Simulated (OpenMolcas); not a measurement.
**H2Se (SeH2): FNO-MP2/3-21G (RICD fitting, virtual fraction 0.5)**

Aim: the energy change on altering one bond length of H2Se (SeH2) at FNO-MP2/3-21G (RICD fitting, virtual fraction 0.5), from 2 runs. 

Program for the calculation: OpenMolcas 26.06.

12 further runs of the same task are left out: 12 set aside as unsound or not needed.

**Experimental background.**

All values here are for gaseous H₂Se and are taken from reference works.

Infrared spectroscopy gives the three fundamentals of the ground state, X ¹A₁: the symmetric stretch ν₁ at 2344.5 cm⁻¹, the bend ν₂ at 1034.2 cm⁻¹ and the antisymmetric stretch ν₃ at 2357.8 cm⁻¹ [1]. The two stretches are thus only 13.3 cm⁻¹ apart. These are observed transitions, not harmonic wavenumbers. Anharmonicity places the stretches roughly 90 cm⁻¹, and the bend roughly 20 cm⁻¹, below the harmonic values that a static calculation yields.

Infrared and microwave spectroscopy together give the ground-state rotational constants A₀ = 8.1703 cm⁻¹, B₀ = 7.7272 cm⁻¹ and C₀ = 3.9013 cm⁻¹ [1]. They are averaged over the zero-point vibration, which makes C₀ slightly smaller than the constant of the equilibrium geometry. The same techniques give a ground-state H–Se–H angle of 91° [1].

Other compiled structural data agree closely with this angle, at 91.0° [3] and 90.6° [5]. The Se–H bond length is listed as 1.46 Å [3] and as 1.47 Å [4]; the longer figure is an old one, and the usual length is 1.46 Å. The compiled angles and lengths describe the geometry well enough for a general check, but they are not a fine test of a calculated structure.

Ultraviolet absorption shows a diffuse A–X band with its maximum at 1970 Å [1], or about 6.3 eV. This is the position of greatest absorption, not the origin of the electronic transition. Rydberg series in the ultraviolet converge to a first ionisation potential of 9.881 eV [1]. Another compiled value for the first ionisation energy is 9.892 ± 0.005 eV [2], higher by 0.011 eV, or about twice the quoted uncertainty.

For the electric dipole moment, a compiled value of 0.4 D [3] is old and coarse. It is well below the usual value of about 0.63 D and is a poor reference for a calculated moment.

Sources

[1] a printed reference work, on molecular constants of electronic states of triatomic hydrides
[2] a printed reference work, on ionisation energies of gas-phase atoms and small molecules
[3] a printed reference work, on dipole moments and bond data of small molecules
[4] a printed reference work, on XH stretching frequencies of simple hydrides
[5] a printed reference work, on bond lengths and angles of gas-phase molecules

The runs below aren't set against these values.

## Step 1: The molecule

H2Se: 3 atoms, total charge 0, spin state singlet. As SMILES, `[H][Se][H]`. The shape comes from GFN2-xTB, which is rough for such elements, and wasn't checked as a minimum.

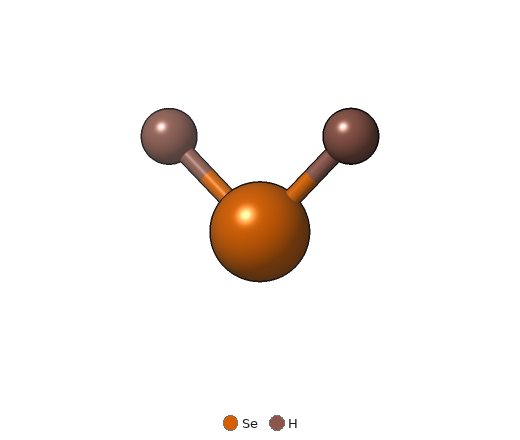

The structure, seen from a chosen angle (selenium orange, hydrogen brown).

## Step 2: A single-point energy at FNO-MP2/3-21G (RICD fitting, virtual fraction 0.5)

Input file mol.inp:

```
&GATEWAY
  BasisSet
  Se.3-21G....
  Se1 0.005610 -0.007800 -0.669670 angstrom
  End of Basis
  BasisSet
  H.3-21G....
  H2 1.025160 -0.016960 0.342160 angstrom
  H3 -1.030770 0.024760 0.327510 angstrom
  End of Basis
  RICD
  aCD

&SEWARD

&SCF
  PrOrbitals=1 2

&MBPT2
  FNOMP2=0.5
  DoMP2
  Frozen=9
```

On the command line:

```bash
$ export MOLCAS_MEM=1860
$ pymolcas mol.inp > mol.log
```

What it wrote:

```text
--- Start Module: gateway ---
[...]
--- Stop Module: gateway /rc=_RC_ALL_IS_WELL_ ---
[...]
      Basis functions           27
[...]
--- Start Module: scf ---
[...]
       Convergence after   8 Iterations
[...]
::    Total SCF energy                              -2389.6166662291
[...]
      Total spin, S                                     0.0000000000
[...]
      Total electronic charge=   36.000000
      Total            charge=   -0.000000
[...]
      Dipole Moment (debye):
      Origin of the operator (angstrom)=    0.0054   -0.0075   -0.6450
                   X= -7.6013E-03               Y=  1.4513E-02               Z=  1.2511E+00           Total=  1.2512E+00
      Quadrupole Moment (debye*angstrom):
[...]
--- Stop Module: scf /rc=_RC_ALL_IS_WELL_ ---
--- Start Module: mbpt2 ---
[...]
WARNING!
Default frozen orbitals as non valence orbitals is overwritten by user input.
Default values:  15
[...]
       Reference weight ( Cref**2 )         =        0.98069
::    Total MBPT2 energy                            -2389.6595225963
[...]
--- Stop Module: mbpt2 /rc=_RC_ALL_IS_WELL_ ---
[...]
```

It took 1.6 s on 1 thread of Arm Neoverse V1, shared host; peak memory 0.19 GiB.

## Step 3: The distorted shape, same level

Input file mol.input:

```
&GATEWAY
 BasisSet
 Se.3-21G....
 Se1 -0.249311 -0.005510 -0.922661 angstrom
 End of Basis
 BasisSet
 H.3-21G....
 H2 1.025160 -0.016960 0.342160 angstrom
 H3 -1.285691 0.027050 0.074519 angstrom
 End of Basis
 RICD
 aCD

&SEWARD

&SCF
 PrOrbitals
 1 2

&MBPT2
 FNOMP2
 0.5
 DoMP2
 Frozen
 9
```

On the command line:

```bash
$ export MOLCAS_MEM=1860
$ pymolcas mol.input > mol.log
```

What it wrote:

```text
--- Start Module: gateway ---
[...]
--- Stop Module: gateway /rc=_RC_ALL_IS_WELL_ ---
[...]
      Basis functions           27
[...]
--- Start Module: scf ---
[...]
       Convergence after   9 Iterations
[...]
::    Total SCF energy                              -2389.5927934116
[...]
      Total spin, S                                     0.0000000000
[...]
      Total electronic charge=   36.000000
      Total            charge=   -0.000000
[...]
      Dipole Moment (debye):
      Origin of the operator (angstrom)=   -0.2464   -0.0053   -0.8948
                   X= -2.8612E-01               Y=  1.7481E-02               Z=  1.0152E+00           Total=  1.0549E+00
      Quadrupole Moment (debye*angstrom):
[...]
--- Stop Module: scf /rc=_RC_ALL_IS_WELL_ ---
--- Start Module: mbpt2 ---
[...]
WARNING!
Default frozen orbitals as non valence orbitals is overwritten by user input.
Default values:  15
[...]
       Reference weight ( Cref**2 )         =        0.97377
::    Total MBPT2 energy                            -2389.6418756480
[...]
--- Stop Module: mbpt2 /rc=_RC_ALL_IS_WELL_ ---
[...]
```

It took 1.7 s on 1 thread of Arm Neoverse V1, shared host; peak memory 0.19 GiB.

## Step 4: Summary of results

At FNO-MP2/3-21G (RICD fitting, virtual fraction 0.5), 9 core orbitals frozen:

| quantity | value |
| --- | --- |
| first shape: total energy | -2389.65952 Eh |
| first shape: dipole moment (mean-field density) | 1.25 D |
| first shape: HOMO energy (Hartree–Fock orbitals) | -9.64 eV |
| first shape: LUMO energy (Hartree–Fock orbitals) | 4.53 eV |
| first shape: HOMO–LUMO gap (Hartree–Fock orbitals) | 14.17 eV |
| first shape: correlation energy (9 core orbitals frozen) | -42.9 mEh |
| distorted shape: total energy | -2389.64188 Eh |
| distorted shape: dipole moment (mean-field density) | 1.05 D |
| distorted shape: HOMO energy (Hartree–Fock orbitals) | -9.68 eV |
| distorted shape: LUMO energy (Hartree–Fock orbitals) | 2.53 eV |
| distorted shape: HOMO–LUMO gap (Hartree–Fock orbitals) | 12.22 eV |
| distorted shape: correlation energy (9 core orbitals frozen) | -49.1 mEh |
| energy change with the Se1–H2 bond stretched from 1.436 to 1.796 Å | 0.480 eV |

In words: With the Se1–H2 bond stretched from 1.436 to 1.796 Å the energy rises by 0.48 eV (46.3 kJ/mol). The first shape isn't relaxed at this level, so the change isn't measured from a minimum.
